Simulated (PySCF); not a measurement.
# GeF2 (SMILES [F][Ge][F]): levels of theory compared

Wanted: a comparison of 6 runs (CAM-B3LYP/def2-TZVPP, PBE/def2-TZVPP, TPSS/def2-TZVPP, revPBE/def2-TZVPP, wB97M-V/def2-TZVPP, SCS-MP2/def2-TZVPP) of GeF2. 

Program for the calculation: PySCF 2.14.0.

3 further runs of the same task are left out: 3 set aside as unsound or not needed.

**Experimental background.**

Gas-phase and matrix data for the germanium difluoride molecule, GeF₂

All values here are compiled in reference works and describe the single GeF₂ molecule, not the solid difluoride. The structure is the best established part. Microwave spectroscopy of the gas gives an equilibrium Ge–F bond length of 1.7321 Å [3] and an equilibrium F–Ge–F angle of 97.17° [3] or 97.15° [4]. Being equilibrium parameters, they can be set directly beside a computed energy minimum. The electric dipole moment of the gas-phase molecule is 2.61 D [2].

The electronic origin T₀₀ of the lowest-lying ³B₁ state, measured from the ¹A₁ ground state by electronic spectroscopy of the gas, is 30582.7 cm⁻¹ [5]. It connects the vibrational ground levels of the two states and is neither a vertical excitation energy nor a difference between potential minima.

For the molecule held in a matrix, two sets of stretching wavenumbers are compiled. One places the symmetric stretch ν₁ at 692 cm⁻¹ and the antisymmetric stretch ν₃ at 663 cm⁻¹ [6]; the other has 685 and 655 cm⁻¹ [7]. The sets differ by 7 to 8 cm⁻¹, but in both the symmetric stretch is the higher of the two. The bend ν₂ is given as 263 cm⁻¹ [7], a value that may come from gas-phase work rather than from a matrix. Anharmonicity lowers the observed stretching fundamentals by roughly 1% relative to computed harmonic wavenumbers.

The enthalpy of formation of the gas from the elements at 298 K is −574 ± 20 kJ/mol [1]. An uncertainty of that size, about 0.2 eV per molecule, allows only a coarse check on computed energies.

Sources

[1] a printed reference work, on enthalpies of formation of free radicals
[2] a printed reference work, on electric dipole moments of small molecules
[3] a printed reference work, on gas-phase molecular structures, bond lengths and angles
[4] a printed reference work, on gas-phase structures of small inorganic molecules
[5] a printed reference work, on spectroscopy of triatomic heavy carbene analogs
[6] a printed reference work, on vibrational frequencies of triatomic metal halide molecules
[7] a printed reference work, on vibrational frequencies of triatomic metal halides

The runs below aren't set against these values.

### Step 1. Starting point

The species is GeF2 (3 atoms), meant as a singlet with charge 0. As SMILES, `[F][Ge][F]`. One bond was lengthened or shortened from a relaxed shape.

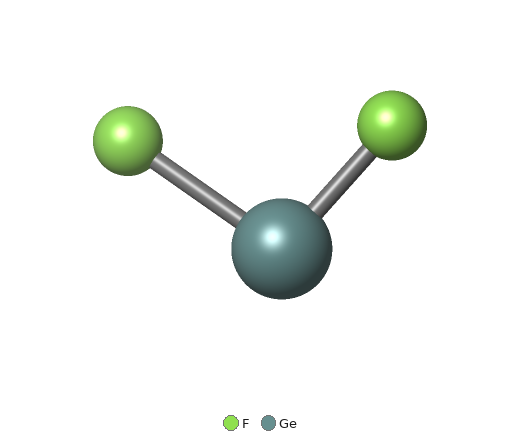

The structure, seen from a chosen angle (fluorine green, germanium teal).

### Step 2. A single-point energy at CAM-B3LYP/def2-TZVPP (run 1)

Input file job.py:

```python
from pyscf import gto, dft

mol = gto.Mole()
mol.atom = '''
F       -0.872912      -1.222792      -0.620157
Ge       0.637500      -0.295200       0.320200
F        0.027600       1.332100       0.164100
'''
mol.charge = 0
mol.basis = 'def2-tzvpp'
mol.max_memory = 1860
mol.verbose = 3
mol.spin = 0
mol.build()

myscf = dft.RKS(mol)
myscf.xc = 'cam-b3lyp'
myscf.grids.level = 5
myscf.conv_tol = 1e-10
myscf.kernel()
if not myscf.converged:
    myscf = myscf.newton().run(myscf.mo_coeff, myscf.mo_occ)

e_final = myscf.e_tot
print(f'total energy: {e_final:.8f} hartree')
```

Launch:

```console
$ OMP_NUM_THREADS=1 python job.py
```

Log:

```text
converged SCF energy = -2276.92291107373
total energy: -2276.92291107 hartree
```

Wall time 29 s (1 thread of Arm Neoverse V1, shared host); peak memory 0.57 GiB.

### Step 3. The energy at PBE/def2-TZVPP (run 2)

Input file input.py:

```python
from pyscf import gto, dft

mol = gto.Mole()
mol.atom = '''
F     -1.649565    -2.310742    -1.171927
Ge     1.204700    -0.557847     0.605090
F      0.052156     2.517304     0.310104
'''
mol.basis = 'def2-tzvpp'
mol.verbose = 3
mol.unit = 'bohr'
mol.max_memory = 1860
mol.build()

ks = dft.RKS(mol, xc='pbe')
ks.conv_tol = 1e-10
ks.grids.level = 5
ks.kernel()
if not ks.converged:
    ks = ks.newton().run(ks.mo_coeff, ks.mo_occ)

e_tot = ks.e_tot
print('Final energy', e_tot)
```

Launch:

```console
$ OMP_NUM_THREADS=1 python input.py
```

Log:

```text
converged SCF energy = -2276.35061337621
Final energy -2276.350613376211
```

Wall time 16 s (1 thread of Arm Neoverse V1, shared host); peak memory 0.57 GiB.

Runs 3 to 4 aren't shown in full; the table further down has their settings and results.

### Step 4. The energy at wB97M-V/def2-TZVPP (run 5)

Input file run.py:

```python
from pyscf import gto, dft

mol = gto.M(
    atom='''
F     -0.872912    -1.222792    -0.620157
Ge     0.637500    -0.295200     0.320200
F      0.027600     1.332100     0.164100
''',
    charge=0,
    max_memory=1860,
    verbose=3,
    basis='def2-tzvpp',
)

calc0 = dft.RKS(mol)
calc0.xc = 'wb97m-v'
calc0.nlcgrids.level = 1
calc0.conv_tol = 1e-10
calc0.grids.level = 5
calc0.kernel()
if not calc0.converged:
    calc0 = calc0.newton().run(calc0.mo_coeff, calc0.mo_occ)

e_tot = calc0.e_tot
print('E = %.10f Eh' % e_tot)
```

Launch:

```console
$ OMP_NUM_THREADS=1 python run.py
```

Log:

```text
converged SCF energy = -2276.68620940926
E = -2276.6862094093 Eh
```

Wall time 62 s (1 thread of Arm Neoverse V1, shared host); peak memory 0.6 GiB.

### Step 5. A single-point energy at SCS-MP2/def2-TZVPP (run 6)

Input file input.xyz:

```xyz
3

F     -0.872912    -1.222792    -0.620157
Ge     0.637500    -0.295200     0.320200
F      0.027600     1.332100     0.164100
```

Input file calc.py:

```python
from pyscf import gto, mp

system = gto.Mole()
system.atom = 'input.xyz'
system.basis = 'def2-tzvpp'
system.verbose = 3
system.spin = 0
system.max_memory = 1860
system.build()

hf = system.RHF()
hf.conv_tol = 1e-10
hf.kernel()
if not hf.converged:
    hf = hf.newton().run(hf.mo_coeff, hf.mo_occ)

pt = mp.MP2(hf, frozen=11).run()
etot = hf.e_tot + 1.2 * pt.e_corr_os + pt.e_corr_ss / 3
print('E = %.10f Eh' % etot)
```

Launch:

```console
$ OMP_NUM_THREADS=1 python calc.py
```

Log:

```text
converged SCF energy = -2274.38744410466
E(RMP2) = -2275.12152906675  E_corr = -0.734084962090778
E(SCS-RMP2) = -2275.09161950114  E_corr = -0.70417539647921
E = -2275.0916195011 Eh
```

Wall time 3.9 s (1 thread of Arm Neoverse V1, shared host); peak memory 0.32 GiB.

### Step 6. All runs side by side

```
run                 level  nlc grid  integration grid   energy (Eh)  dipole moment (D) of the reference  HOMO energy (eV)  LUMO energy (eV)  wall time
  1  CAM-B3LYP/def2-TZVPP         –                 5  -2276.922911                                3.85            -10.68             -2.11       29 s
  2        PBE/def2-TZVPP         –                 5  -2276.350613                                3.41             -7.84             -3.85       16 s
  3       TPSS/def2-TZVPP         –                 5  -2276.827945                                3.42             -7.94             -3.79       32 s
  4     revPBE/def2-TZVPP         –                 5  -2276.622779                                3.38             -7.75             -3.75       15 s
  5    wB97M-V/def2-TZVPP         1                 5  -2276.686209                                3.80            -11.51             -1.09       62 s
  6    SCS-MP2/def2-TZVPP         –                 –  -2275.091620                                4.16            -12.34             -0.14      3.9 s
```

### Step 7. Outcome

| quantity | value |
| --- | --- |
| run 6: total energy | -2275.09162 Eh |
| run 6: dipole moment (Hartree–Fock density) | 4.16 D |
| run 6: HOMO energy (Hartree–Fock orbitals) | -12.34 eV |
| run 6: LUMO energy (Hartree–Fock orbitals) | -0.14 eV |
| run 6: HOMO–LUMO gap (Hartree–Fock orbitals) | 12.20 eV |
| run 6: correlation energy (11 core orbitals frozen) | -704.2 mEh |

In words: Over runs 1, 2, 3, 4, 5 the dipole moment (its size) runs from 3.38 D (revPBE/def2-TZVPP) to 3.85 D (CAM-B3LYP/def2-TZVPP). Over runs 1, 2, 3, 4, 5 the HOMO–LUMO gap runs from 4.00 eV (PBE/def2-TZVPP) to 10.42 eV (wB97M-V/def2-TZVPP). Totals of different functionals can't be ranked against each other. All runs together took 2.6 min, the longest 62 s.
